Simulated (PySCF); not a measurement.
# NaF (SMILES [F][Na]): BCCD(T)/STO-6G

What is the energy change on altering one bond length of NaF at BCCD(T)/STO-6G? The job is set up through a Python script.

The results are computed with PySCF 2.14.0.

7 further runs of the same task are left out: 7 set aside as unsound or not needed.

**Experimental background.**

All values here are compiled ones from reference works and refer to the gas-phase monomer, not to the rock-salt crystal, where the Na–F distance is much longer, nor to the dimer Na₂F₂, which is also present in the vapour. They serve as general benchmarks rather than fine tests.

Structural measurements give the equilibrium Na–F distance, listed as 192.6 pm [2] and as 1.93 Å [1]; the second agrees with the first after rounding.

Vibrational spectroscopy gives a harmonic stretching wavenumber of 536 cm⁻¹ for the gas-phase molecule [7]. Another compilation has 536.1 cm⁻¹ and calls it the fundamental [2], but this too is most probably the harmonic constant. The distinction matters for a calculation, because anharmonicity places the fundamental of NaF below its harmonic wavenumber by roughly 7 cm⁻¹, far more than the last digit quoted.

Electrical measurements give the dipole moment, which is large, as expected for a strongly ionic molecule. The compiled magnitudes are 8.12 D [1] and 8.16 D [6], with a further entry of 27.22 × 10⁻³⁰ C m [2], which is equivalent to the higher of the two. The difference of 0.04 D, or about half a per cent, is probably not scatter: the lower value appears to refer to the equilibrium distance and the higher to the vibrational ground state.

Thermochemical data give the enthalpy of formation of the gas from the elements as −69.2 kcal/mol at 298.15 K [8]; this is an old compiled value. For the energy needed to break the bond, the tabulated figures are 113.9 kcal/mol [4], 114.5 kcal/mol [5] and 115 kcal/mol [3]. These three span 1.1 kcal/mol, or about one per cent of the bond energy.

Sources

[1] a printed reference work, on thermodynamic properties and molecular dipole moments tables
[2] a printed reference work, on ionic bonding in gas-phase alkali halide molecules
[3] a printed reference work, on lone pairs, electronegativity and diatomic bond energies
[4] a printed reference work, on bonding in heteronuclear diatomic molecules
[5] a printed reference work, on polar covalence and bond energies of gaseous halides
[6] a printed reference work, on bond lengths and dipole moments of small molecules
[7] a printed reference work, on vibrational frequencies versus valence and coordination number
[8] a printed reference work, on thermodynamic tables of gaseous halides and elements

The runs below aren't set against these values.

## (1) Starting point

The species is NaF (2 atoms), meant as a singlet with charge 0. SMILES: `[F][Na]`. Geometry: relaxed at PBE0-D4/def2-TZVP.

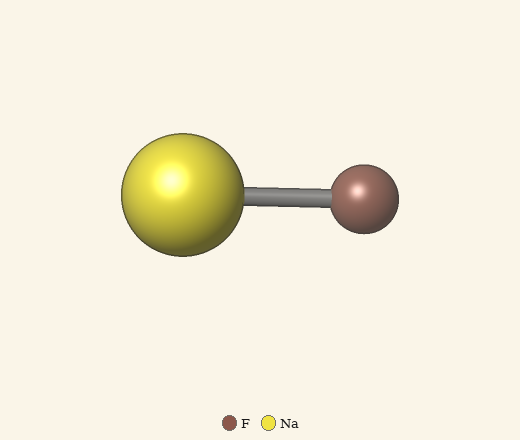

Viewed from a chosen angle; fluorine brown, sodium yellow.

## (2) The energy at BCCD(T)/STO-6G

File run.py:

```python
# [F][Na]
from pyscf import gto, cc
from pyscf.cc.bccd import bccd_kernel_

mol = gto.M(
    atom=[
    ('F', (-0.804100, 0.240100, -0.422400)),
    ('Na', (0.833600, -0.300300, 0.426500)),
],
    basis='sto-6g',
    max_memory=1860,
    charge=0,
    verbose=3,
)

myscf = mol.RHF()
myscf.conv_tol = 1e-10
myscf.kernel()
if not myscf.converged:
    myscf = myscf.newton().run(myscf.mo_coeff, myscf.mo_occ)

mycc = cc.CCSD(myscf, frozen=2).run()
mycc = bccd_kernel_(mycc, diis=True)
e_t = mycc.ccsd_t()
e_tot = mycc.e_tot + e_t
print('E(%s) = %.9f' % ('BCCD(T)', e_tot))
```

Run with:

```console
$ OMP_NUM_THREADS=1 python run.py
```

Standard output:

```text
converged SCF energy = -260.121323049066
E(CCSD) = -260.1782043050021  E_corr = -0.05688125593621596
BCCD loop starts.

******** <class 'pyscf.cc.ccsd.CCSD'> ********
CC2 = 0
CCSD nocc = 8, nmo = 12
frozen orbitals 2
max_cycle = 50
direct = 0
conv_tol = 1e-07
conv_tol_normt = 1e-05
diis_space = 6
diis_start_cycle = 0
diis_start_energy_diff = 1e+09
Init E_corr(CCSD) = -0.0562021629476352
cycle = 1  E_corr(CCSD) = -0.0617087743742875  dE = -0.00550661143  norm(t1,t2) = 0.044465
cycle = 2  E_corr(CCSD) = -0.0596704803113305  dE = 0.00203829406  norm(t1,t2) = 0.0155173
cycle = 3  E_corr(CCSD) = -0.0599807446321057  dE = -0.000310264321  norm(t1,t2) = 0.00907095
cycle = 4  E_corr(CCSD) = -0.0596947400382109  dE = 0.000286004594  norm(t1,t2) = 0.00396645
cycle = 5  E_corr(CCSD) = -0.0596503908830786  dE = 4.43491551e-05  norm(t1,t2) = 0.00108166
cycle = 6  E_corr(CCSD) = -0.0596549581736029  dE = -4.56729052e-06  norm(t1,t2) = 0.00031844
cycle = 7  E_corr(CCSD) = -0.059659382964712  dE = -4.42479111e-06  norm(t1,t2) = 9.47199e-05
cycle = 8  E_corr(CCSD) = -0.0596604669162794  dE = -1.08395157e-06  norm(t1,t2) = 1.84617e-05
cycle = 9  E_corr(CCSD) = -0.0596605410016676  dE = -7.40853882e-08  norm(t1,t2) = 4.99858e-06
CCSD converged
E(CCSD) = -260.1780090685787  E_corr = -0.05966054100166761
BCC iter:    0  E:    -260.178009068579  dE:    1.952e-04  |t1|:    2.192e-02

******** <class 'pyscf.cc.ccsd.CCSD'> ********
CC2 = 0
CCSD nocc = 8, nmo = 12
frozen orbitals 2
max_cycle = 50
direct = 0
conv_tol = 1e-07
conv_tol_normt = 1e-05
diis_space = 6
diis_start_cycle = 0
diis_start_energy_diff = 1e+09
Init E_corr(CCSD) = -0.0594799770480842
cycle = 1  E_corr(CCSD) = -0.0615364969648535  dE = -0.00205651992  norm(t1,t2) = 0.0177026
cycle = 2  E_corr(CCSD) = -0.0604872621231687  dE = 0.00104923484  norm(t1,t2) = 0.00355296
cycle = 3  E_corr(CCSD) = -0.0606010115594521  dE = -0.000113749436  norm(t1,t2) = 0.00201284
cycle = 4  E_corr(CCSD) = -0.0605502607322586  dE = 5.07508272e-05  norm(t1,t2) = 0.000776933
cycle = 5  E_corr(CCSD) = -0.0605529300391908  dE = -2.66930693e-06  norm(t1,t2) = 0.00023661
cycle = 6  E_corr(CCSD) = -0.0605599726360051  dE = -7.04259681e-06  norm(t1,t2) = 0.000106118
cycle = 7  E_corr(CCSD) = -0.0605630568178128  dE = -3.08418181e-06  norm(t1,t2) = 4.1545e-05
cycle = 8  E_corr(CCSD) = -0.0605630265730797  dE = 3.02447331e-08  norm(t1,t2) = 1.69495e-05
cycle = 9  E_corr(CCSD) = -0.0605630196142391  dE = 6.95884065e-09  norm(t1,t2) = 5.82048e-06
CCSD converged
E(CCSD) = -260.1777162468065  E_corr = -0.06056301961423905
BCC iter:    1  E:    -260.177716246806  dE:    2.928e-04  |t1|:    1.519e-03

******** <class 'pyscf.cc.ccsd.CCSD'> ********
CC2 = 0
CCSD nocc = 8, nmo = 12
frozen orbitals 2
max_cycle = 50
direct = 0
conv_tol = 1e-07
conv_tol_normt = 1e-05
diis_space = 6
diis_start_cycle = 0
diis_start_energy_diff = 1e+09
Init E_corr(CCSD) = -0.0604820751861069
cycle = 1  E_corr(CCSD) = -0.0603411790499107  dE = 0.000140896136  norm(t1,t2) = 0.0012741
cycle = 2  E_corr(CCSD) = -0.0603933758269058  dE = -5.2196777e-05  norm(t1,t2) = 0.000254832
cycle = 3  E_corr(CCSD) = -0.0603966009823895  dE = -3.22515548e-06  norm(t1,t2) = 0.000130041
cycle = 4  E_corr(CCSD) = -0.0603993719928674  dE = -2.77101048e-06  norm(t1,t2) = 6.45862e-05
cycle = 5  E_corr(CCSD) = -0.060400998697133  dE = -1.62670427e-06  norm(t1,t2) = 1.93896e-05
cycle = 6  E_corr(CCSD) = -0.0604006931826917  dE = 3.05514441e-07  norm(t1,t2) = 7.61717e-06
cycle = 7  E_corr(CCSD) = -0.0604006334541371  dE = 5.97285546e-08  norm(t1,t2) = 2.37701e-06
CCSD converged
E(CCSD) = -260.1777261880201  E_corr = -0.06040063345413713
BCC iter:    2  E:    -260.177726188020  dE:   -9.941e-06  |t1|:    3.883e-04

******** <class 'pyscf.cc.ccsd.CCSD'> ********
CC2 = 0
CCSD nocc = 8, nmo = 12
frozen orbitals 2
max_cycle = 50
direct = 0
conv_tol = 1e-07
conv_tol_normt = 1e-05
diis_space = 6
diis_start_cycle = 0
diis_start_energy_diff = 1e+09
Init E_corr(CCSD) = -0.0604207865753709
cycle = 1  E_corr(CCSD) = -0.060458670474183  dE = -3.78838988e-05  norm(t1,t2) = 0.000319181
cycle = 2  E_corr(CCSD) = -0.0604396551801068  dE = 1.90152941e-05  norm(t1,t2) = 5.20256e-05
cycle = 3  E_corr(CCSD) = -0.0604410464335268  dE = -1.39125342e-06  norm(t1,t2) = 2.55454e-05
cycle = 4  E_corr(CCSD) = -0.0604402256954998  dE = 8.20738027e-07  norm(t1,t2) = 9.98896e-06
cycle = 5  E_corr(CCSD) = -0.0604403146558686  dE = -8.89603688e-08  norm(t1,t2) = 3.42771e-06
CCSD converged
E(CCSD) = -260.1777206388431  E_corr = -0.06044031465586861
BCC iter:    3  E:    -260.177720638843  dE:    5.549e-06  |t1|:    2.929e-05

******** <class 'pyscf.cc.ccsd.CCSD'> ********
CC2 = 0
CCSD nocc = 8, nmo = 12
frozen orbitals 2
max_cycle = 50
direct = 0
conv_tol = 1e-07
conv_tol_normt = 1e-05
diis_space = 6
diis_start_cycle = 0
diis_start_energy_diff = 1e+09
Init E_corr(CCSD) = -0.060442363954921
cycle = 1  E_corr(CCSD) = -0.060446202321398  dE = -3.83836648e-06  norm(t1,t2) = 3.07249e-05
cycle = 2  E_corr(CCSD) = -0.0604443006922736  dE = 1.90162912e-06  norm(t1,t2) = 6.72703e-06
cycle = 3  E_corr(CCSD) = -0.0604445274857308  dE = -2.26793457e-07  norm(t1,t2) = 4.21603e-06
cycle = 4  E_corr(CCSD) = -0.0604444448487607  dE = 8.263697e-08  norm(t1,t2) = 1.70944e-06
CCSD converged
E(CCSD) = -260.1777202650523  E_corr = -0.06044444484876074
BCC iter:    4  E:    -260.177720265052  dE:    3.738e-07  |t1|:    8.734e-06
CCSD(T) correction = -0.00373153525424224
E(BCCD(T)) = -260.181451800
```

Wall time 1.4 s (1 thread of Intel Xeon Platinum 8259CL at 2.50GHz (Skylake/Cascade Lake), shared host); peak memory 0.12 GiB.

## (3) The distorted shape at the same level

File calc.py:

```python
from pyscf import gto, scf, cc
from pyscf.cc.bccd import bccd_kernel_

molecule = gto.Mole()
molecule.atom = [
    ('F', (-1.622907, 0.510286, -0.846828)),
    ('Na', (0.833600, -0.300300, 0.426500)),
]
molecule.max_memory = 1860
molecule.basis = 'sto-6g'
molecule.charge = 0
molecule.verbose = 3
molecule.build()

myscf = scf.RHF(molecule)
myscf.conv_tol = 1e-10
myscf.kernel()
if not myscf.converged:
    myscf = myscf.newton().run(myscf.mo_coeff, myscf.mo_occ)

mycc = cc.CCSD(myscf, frozen=2).run()
mycc = bccd_kernel_(mycc, diis=True)
e_t = mycc.ccsd_t()
e_tot = mycc.e_tot + e_t
print(f'total energy: {e_tot:.8f} hartree')
```

Run with:

```console
$ OMP_NUM_THREADS=1 python calc.py
```

Standard output:

```text
converged SCF energy = -259.933428460897
E(CCSD) = -260.0071435700801  E_corr = -0.07371510918264107
BCCD loop starts.

******** <class 'pyscf.cc.ccsd.CCSD'> ********
CC2 = 0
CCSD nocc = 8, nmo = 12
frozen orbitals 2
max_cycle = 50
direct = 0
conv_tol = 1e-07
conv_tol_normt = 1e-05
diis_space = 6
diis_start_cycle = 0
diis_start_energy_diff = 1e+09
Init E_corr(CCSD) = 0.0232580754426829
cycle = 1  E_corr(CCSD) = -0.338970280155446  dE = -0.362228356  norm(t1,t2) = 0.819667
cycle = 2  E_corr(CCSD) = 0.123389402890696  dE = 0.462359683  norm(t1,t2) = 1.09294
cycle = 3  E_corr(CCSD) = -0.14629336852569  dE = -0.269682771  norm(t1,t2) = 1.18978
cycle = 4  E_corr(CCSD) = -0.195564954723503  dE = -0.0492715862  norm(t1,t2) = 0.350491
cycle = 5  E_corr(CCSD) = -0.199162255962633  dE = -0.00359730124  norm(t1,t2) = 0.0625364
cycle = 6  E_corr(CCSD) = -0.200678189769664  dE = -0.00151593381  norm(t1,t2) = 0.0353839
cycle = 7  E_corr(CCSD) = -0.202071005434132  dE = -0.00139281566  norm(t1,t2) = 0.0266654
cycle = 8  E_corr(CCSD) = -0.204544972768412  dE = -0.00247396733  norm(t1,t2) = 0.0185779
cycle = 9  E_corr(CCSD) = -0.205820577768272  dE = -0.001275605  norm(t1,t2) = 0.00559068
cycle = 10  E_corr(CCSD) = -0.205749131791257  dE = 7.1445977e-05  norm(t1,t2) = 0.00138617
cycle = 11  E_corr(CCSD) = -0.205729018135364  dE = 2.01136559e-05  norm(t1,t2) = 0.00038252
cycle = 12  E_corr(CCSD) = -0.205744090989331  dE = -1.5072854e-05  norm(t1,t2) = 8.37413e-05
cycle = 13  E_corr(CCSD) = -0.205738401537446  dE = 5.68945188e-06  norm(t1,t2) = 3.42232e-05
cycle = 14  E_corr(CCSD) = -0.205737628979525  dE = 7.72557921e-07  norm(t1,t2) = 7.76853e-06
cycle = 15  E_corr(CCSD) = -0.205737815235137  dE = -1.86255612e-07  norm(t1,t2) = 2.22511e-06
cycle = 16  E_corr(CCSD) = -0.205737781599298  dE = 3.36358394e-08  norm(t1,t2) = 1.10035e-06
CCSD converged
E(CCSD) = -260.0084778942344  E_corr = -0.2057377815992975
BCC iter:    0  E:    -260.008477894234  dE:   -1.334e-03  |t1|:    1.798e-01

******** <class 'pyscf.cc.ccsd.CCSD'> ********
CC2 = 0
CCSD nocc = 8, nmo = 12
frozen orbitals 2
max_cycle = 50
direct = 0
conv_tol = 1e-07
conv_tol_normt = 1e-05
diis_space = 6
diis_start_cycle = 0
diis_start_energy_diff = 1e+09
Init E_corr(CCSD) = -0.160397103550525
cycle = 1  E_corr(CCSD) = -0.0813536635802831  dE = 0.07904344  norm(t1,t2) = 0.280327
cycle = 2  E_corr(CCSD) = -0.168429343750734  dE = -0.0870756802  norm(t1,t2) = 0.303117
cycle = 3  E_corr(CCSD) = -0.124336454415152  dE = 0.0440928893  norm(t1,t2) = 0.357772
cycle = 4  E_corr(CCSD) = -0.124971741326836  dE = -0.000635286912  norm(t1,t2) = 0.0239696
cycle = 5  E_corr(CCSD) = -0.124285101181951  dE = 0.000686640145  norm(t1,t2) = 0.0201392
cycle = 6  E_corr(CCSD) = -0.127287997081822  dE = -0.0030028959  norm(t1,t2) = 0.0227041
cycle = 7  E_corr(CCSD) = -0.128583193996367  dE = -0.00129519691  norm(t1,t2) = 0.010429
cycle = 8  E_corr(CCSD) = -0.129781229600494  dE = -0.0011980356  norm(t1,t2) = 0.00566033
cycle = 9  E_corr(CCSD) = -0.129917910892641  dE = -0.000136681292  norm(t1,t2) = 0.000572103
cycle = 10  E_corr(CCSD) = -0.129869599395299  dE = 4.83114973e-05  norm(t1,t2) = 0.000663
cycle = 11  E_corr(CCSD) = -0.129828510741667  dE = 4.10886536e-05  norm(t1,t2) = 0.00029174
cycle = 12  E_corr(CCSD) = -0.129835794843329  dE = -7.28410166e-06  norm(t1,t2) = 7.57417e-05
cycle = 13  E_corr(CCSD) = -0.129833150231394  dE = 2.64461194e-06  norm(t1,t2) = 1.49342e-05
cycle = 14  E_corr(CCSD) = -0.129833236072783  dE = -8.58413896e-08  norm(t1,t2) = 2.45728e-06
CCSD converged
E(CCSD) = -260.0080861802355  E_corr = -0.1298332360727835
BCC iter:    1  E:    -260.008086180236  dE:    3.917e-04  |t1|:    5.555e-03

******** <class 'pyscf.cc.ccsd.CCSD'> ********
CC2 = 0
CCSD nocc = 8, nmo = 12
frozen orbitals 2
max_cycle = 50
direct = 0
conv_tol = 1e-07
conv_tol_normt = 1e-05
diis_space = 6
diis_start_cycle = 0
diis_start_energy_diff = 1e+09
Init E_corr(CCSD) = -0.130092569848186
cycle = 1  E_corr(CCSD) = -0.131247261087092  dE = -0.00115469124  norm(t1,t2) = 0.00586734
cycle = 2  E_corr(CCSD) = -0.130337821365746  dE = 0.000909439721  norm(t1,t2) = 0.0024774
cycle = 3  E_corr(CCSD) = -0.130734821176307  dE = -0.000396999811  norm(t1,t2) = 0.00286403
cycle = 4  E_corr(CCSD) = -0.130723206746609  dE = 1.16144297e-05  norm(t1,t2) = 0.000259098
cycle = 5  E_corr(CCSD) = -0.130722259717526  dE = 9.47029083e-07  norm(t1,t2) = 7.16582e-05
cycle = 6  E_corr(CCSD) = -0.130721446206378  dE = 8.13511148e-07  norm(t1,t2) = 2.61951e-05
cycle = 7  E_corr(CCSD) = -0.130722729646596  dE = -1.28344022e-06  norm(t1,t2) = 1.32897e-05
cycle = 8  E_corr(CCSD) = -0.13072344232658  dE = -7.12679983e-07  norm(t1,t2) = 8.74994e-06
cycle = 9  E_corr(CCSD) = -0.13072432649726  dE = -8.8417068e-07  norm(t1,t2) = 5.38749e-06
cycle = 10  E_corr(CCSD) = -0.130724544082031  dE = -2.17584771e-07  norm(t1,t2) = 2.03574e-06
cycle = 11  E_corr(CCSD) = -0.130724718785465  dE = -1.74703435e-07  norm(t1,t2) = 7.57932e-07
cycle = 12  E_corr(CCSD) = -0.130724631106013  dE = 8.76794523e-08  norm(t1,t2) = 5.7936e-07
CCSD converged
E(CCSD) = -260.0081186570625  E_corr = -0.130724631106013
BCC iter:    2  E:    -260.008118657063  dE:   -3.248e-05  |t1|:    1.370e-03

******** <class 'pyscf.cc.ccsd.CCSD'> ********
CC2 = 0
CCSD nocc = 8, nmo = 12
frozen orbitals 2
max_cycle = 50
direct = 0
conv_tol = 1e-07
conv_tol_normt = 1e-05
diis_space = 6
diis_start_cycle = 0
diis_start_energy_diff = 1e+09
Init E_corr(CCSD) = -0.13073503241411
cycle = 1  E_corr(CCSD) = -0.13102176530401  dE = -0.00028673289  norm(t1,t2) = 0.00164536
cycle = 2  E_corr(CCSD) = -0.130583310782191  dE = 0.000438454522  norm(t1,t2) = 0.00160434
cycle = 3  E_corr(CCSD) = -0.130849842537418  dE = -0.000266531755  norm(t1,t2) = 0.0019624
cycle = 4  E_corr(CCSD) = -0.130847012982208  dE = 2.82955521e-06  norm(t1,t2) = 8.91635e-05
cycle = 5  E_corr(CCSD) = -0.130843140213697  dE = 3.87276851e-06  norm(t1,t2) = 6.05688e-05
cycle = 6  E_corr(CCSD) = -0.130838392302569  dE = 4.74791113e-06  norm(t1,t2) = 4.28373e-05
cycle = 7  E_corr(CCSD) = -0.130834369810564  dE = 4.02249201e-06  norm(t1,t2) = 1.64812e-05
cycle = 8  E_corr(CCSD) = -0.130834012911513  dE = 3.56899051e-07  norm(t1,t2) = 3.34201e-06
cycle = 9  E_corr(CCSD) = -0.130834087414027  dE = -7.45025142e-08  norm(t1,t2) = 1.40113e-06
CCSD converged
E(CCSD) = -260.008116890718  E_corr = -0.1308340874140274
BCC iter:    3  E:    -260.008116890718  dE:    1.766e-06  |t1|:    6.307e-05

******** <class 'pyscf.cc.ccsd.CCSD'> ********
CC2 = 0
CCSD nocc = 8, nmo = 12
frozen orbitals 2
max_cycle = 50
direct = 0
conv_tol = 1e-07
conv_tol_normt = 1e-05
diis_space = 6
diis_start_cycle = 0
diis_start_energy_diff = 1e+09
Init E_corr(CCSD) = -0.13083392607321
cycle = 1  E_corr(CCSD) = -0.130822459234946  dE = 1.14668383e-05  norm(t1,t2) = 7.41578e-05
cycle = 2  E_corr(CCSD) = -0.130841185022411  dE = -1.87257875e-05  norm(t1,t2) = 7.02372e-05
cycle = 3  E_corr(CCSD) = -0.130829538315131  dE = 1.16467073e-05  norm(t1,t2) = 8.59888e-05
cycle = 4  E_corr(CCSD) = -0.13082966761583  dE = -1.29300699e-07  norm(t1,t2) = 3.87549e-06
cycle = 5  E_corr(CCSD) = -0.13082983526814  dE = -1.67652311e-07  norm(t1,t2) = 2.69785e-06
cycle = 6  E_corr(CCSD) = -0.130830023218191  dE = -1.8795005e-07  norm(t1,t2) = 1.85076e-06
cycle = 7  E_corr(CCSD) = -0.13083020826701  dE = -1.85048819e-07  norm(t1,t2) = 7.2863e-07
cycle = 8  E_corr(CCSD) = -0.130830227129832  dE = -1.8862822e-08  norm(t1,t2) = 1.51297e-07
CCSD converged
E(CCSD) = -260.0081168941236  E_corr = -0.1308302271298316
BCC iter:    4  E:    -260.008116894124  dE:   -3.406e-09  |t1|:    1.945e-06
CCSD(T) correction = -0.00370300876327211
total energy: -260.01181990 hartree
```

Run time: 2.1 s. Hardware: 1 thread of Intel Xeon Platinum 8259CL at 2.50GHz (Skylake/Cascade Lake), shared host; peak memory 0.1 GiB.

## (4) Outcome

Level: BCCD(T)/STO-6G, 2 core orbitals frozen.

| quantity | value |
| --- | --- |
| first shape: total energy | -260.18145 Eh |
| first shape: correlation energy (2 core orbitals frozen) | -60.1 mEh |
| first shape: (T) correction | -3.73 mEh |
| distorted shape: total energy | -260.01182 Eh |
| distorted shape: correlation energy (2 core orbitals frozen) | -78.4 mEh |
| distorted shape: (T) correction | -3.70 mEh |
| energy change with the F1–Na2 bond stretched from 1.922 to 2.883 Å | 4.616 eV |

In words: With the F1–Na2 bond stretched from 1.922 to 2.883 Å the energy rises by 4.62 eV (106 kcal/mol). The first shape isn't relaxed at this level, so the change isn't measured from a minimum. The minimal basis adds a large error of its own. The triples (first shape) make up 6.2 % of the correlation energy. The triples (distorted shape) make up 4.7 % of the correlation energy.
